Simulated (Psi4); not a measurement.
# A workflow on VCl3O (vanadium oxytrichloride), part 2 of 2

Psi4 1.11. The steps go on from the part before.

### Step 6. The doublet anion: a geometry optimisation at UPBE0/def2-SVPD (density fitting) (run 5)

Contents of job.in:

```
memory 1600 mb

molecule {
  -1 2
  O
  V 1 1.532387
  Cl 2 2.134305 1 108.09407
  Cl 2 2.134605 1 108.04808 3 -119.93539
  Cl 2 2.134914 1 108.07304 4 -120.06727
  units angstrom
  symmetry c1
}

set reference uks
set geom_maxiter 50

e, wfn = optimize('pbe0/def2-SVPD', return_wfn=True)
print_variables()
```

Run with:

```
$ psi4 job.in job.out -n 1
```

job.out:

```text
[...]
  Running in c1 symmetry.
[...]
  Nuclear repulsion =  557.094873923485579
[...]
  Multiplicity = 2
[...]
  Nalpha       = 42
  Nbeta        = 41
[...]
    Number of basis functions: 138
[...]
   @DF-UKS iter   1: -2397.95615208836762    1.64879e-01   9.65809e-03 ADIIS/DIIS
[...]
   @DF-UKS iter  17: -2398.82880016917352   -5.45697e-12   3.87137e-09 DIIS
[...]
   @S^2 Observed:                7.637679605E-01
[...]
    Orbital Energies [Eh]
    ---------------------
    Alpha Occupied:
       1A   -197.068999     2A   -101.520873     3A   -101.509426
       4A   -101.508746     5A    -22.306006     6A    -19.093622
       7A    -18.783998     8A    -18.780613     9A    -18.778747
      10A     -9.369175    11A     -9.357576    12A     -9.356887
      13A     -7.106004    14A     -7.103706    15A     -7.103037
      16A     -7.094801    17A     -7.094138    18A     -7.091832
      19A     -7.091482    20A     -7.091122    21A     -7.090797
      22A     -2.615428    23A     -1.644299    24A     -1.630290
      25A     -1.629821    26A     -0.777008    27A     -0.663212
      28A     -0.652553    29A     -0.647800    30A     -0.263545
      31A     -0.254997    32A     -0.250405    33A     -0.238921
      34A     -0.228300    35A     -0.213720    36A     -0.202962
[...]
  @DF-UKS Final Energy: -2398.82880016917352
   => Energetics <=
    Nuclear Repulsion Energy =            528.5258836873427981
    One-Electron Energy =               -4373.1030175396917912
    Two-Electron Energy =                1550.0017329773136225
    DFT Exchange-Correlation Energy =    -104.2533992941381200
    Empirical Dispersion Energy =           0.0000000000000000
    VV10 Nonlocal Energy =                  0.0000000000000000
    Total Energy =                      -2398.8288001691735190
[...]
 Multipole Moments:
 ------------------------------------------------------------------------------------
     Multipole            Electronic (a.u.)      Nuclear  (a.u.)        Total (a.u.)
 ------------------------------------------------------------------------------------
 L = 1.  Multiply by 2.5417464519 to convert [e a0] to [Debye]
 Dipole X            :          0.4710601           -0.2278282            0.2432319
 Dipole Y            :          0.2967009           -0.1435843            0.1531165
 Dipole Z            :         -0.4641475            0.3615402           -0.1026073
 Magnitude           :                                                    0.3051798
[...]
  -Total Gradient:
     Atom            X                  Y                   Z
    ------   -----------------  -----------------  -----------------
       1        0.000068141271    -0.000020133366     0.000106711620
       2       -0.000053175521     0.000082120972    -0.000142482614
       3        0.000028753366    -0.000032039721     0.000018520219
       4       -0.000046780685     0.000022749046    -0.000021369947
       5        0.000065178046     0.000043778092     0.000079534310
[...]
    Final optimized geometry and variables:
    Molecular point group: c1
    Full point group: C1
    Geometry (in Angstrom), charge = -1, multiplicity = 2:
    O
    V             1    1.558591
    CL            2    2.273071      1  108.415523
    CL            2    2.273332      1  107.992469      3 -109.614060
    CL            2    2.274863      1  116.511081      4 -124.656430
  Variable Map:
  ----------------------------------------------------------------------------
  "CURRENT ENERGY"              =>   -2398.828800169174
  "CURRENT REFERENCE ENERGY"    =>   -2398.828800169174
  "DD SOLVATION ENERGY"         =>       0.000000000000
[...]
```

Standard output:

```text
Optimizer: Optimization complete!
```

Run time: 4.4 min. Hardware: 1 thread of AMD EPYC 7R43 (Zen 3), shared host; peak memory 0.81 GiB.

Step by step:

```
step  energy from the first frame kept (eV)  largest force (eV/Å)
   0                                 0.0000                2.2752
   1                                -0.4322                1.2871
   2                                -0.5032                0.6253
   3                                -0.5176                0.2044
   4                                -0.5221                0.0998
   5                                -0.5236                0.0502
   6                                -0.5237                0.0089
```

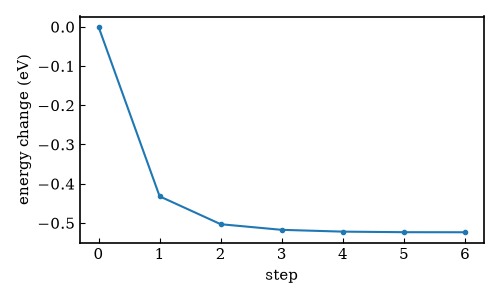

Energy along the run.

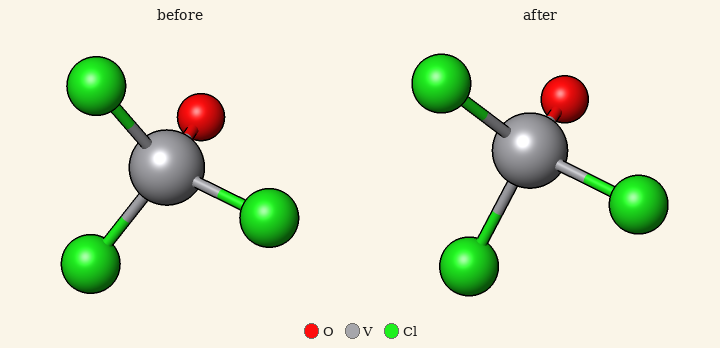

Before and after, at one scale.

After the run. Bond lengths: O1–V2 1.559 Å, V2–Cl3 2.273 Å, V2–Cl4 2.273 Å, V2–Cl5 2.275 Å. Angles: O1–V2–Cl3 108.4°, O1–V2–Cl4 108.0°, O1–V2–Cl5 116.5°, Cl3–V2–Cl4 101.8°, Cl3–V2–Cl5 110.8°, Cl4–V2–Cl5 110.2°.

### Step 7. Summary of results

The summary covers parts 1 to 2.

```
                                                               quantity           value
                         run 1, PBE0/def2-SVPD: total energy at the end  -2398.68674 Eh
                                   run 1, PBE0/def2-SVPD: dipole moment          0.46 D
                                     run 1, PBE0/def2-SVPD: HOMO energy        -9.81 eV
                                     run 1, PBE0/def2-SVPD: LUMO energy        -4.72 eV
                                   run 1, PBE0/def2-SVPD: HOMO–LUMO gap         5.09 eV
                                    doublet cation, run 2: total energy  -2398.25519 Eh
              doublet cation, run 2: HOMO energy (highest over α and β)       -15.47 eV
               doublet cation, run 2: LUMO energy (lowest over α and β)       -13.68 eV
                                            doublet cation, run 2: ⟨S²⟩           0.806
                         doublet cation, run 3: total energy at the end  -2398.25621 Eh
              doublet cation, run 3: HOMO energy (highest over α and β)       -15.47 eV
               doublet cation, run 3: LUMO energy (lowest over α and β)       -13.61 eV
                                            doublet cation, run 3: ⟨S²⟩           0.811
                                     doublet anion, run 4: total energy  -2398.80956 Eh
               doublet anion, run 4: HOMO energy (highest over α and β)        -1.79 eV
                doublet anion, run 4: LUMO energy (lowest over α and β)         1.83 eV
                                             doublet anion, run 4: ⟨S²⟩           0.759
                          doublet anion, run 5: total energy at the end  -2398.82880 Eh
               doublet anion, run 5: HOMO energy (highest over α and β)        -2.92 eV
                doublet anion, run 5: LUMO energy (lowest over α and β)         1.09 eV
                                             doublet anion, run 5: ⟨S²⟩           0.764
 adiabatic electron affinity (to the doublet anion, no zero-point term)        3.866 eV
adiabatic ionisation energy (to the doublet cation, no zero-point term)       11.715 eV
```

The adiabatic electron affinity (to the doublet anion, no zero-point term) is 3.87 eV (373 kJ/mol). The adiabatic ionisation energy (to the doublet cation, no zero-point term) is 11.72 eV (270 kcal/mol). The optimisation (run 1, PBE0/def2-SVPD) took 4 steps and changed the energy by -0.002 eV. The optimisation (doublet cation, run 3) took 6 steps and changed the energy by -0.028 eV. The optimisation (doublet anion, run 5) took 7 steps and changed the energy by -0.524 eV.
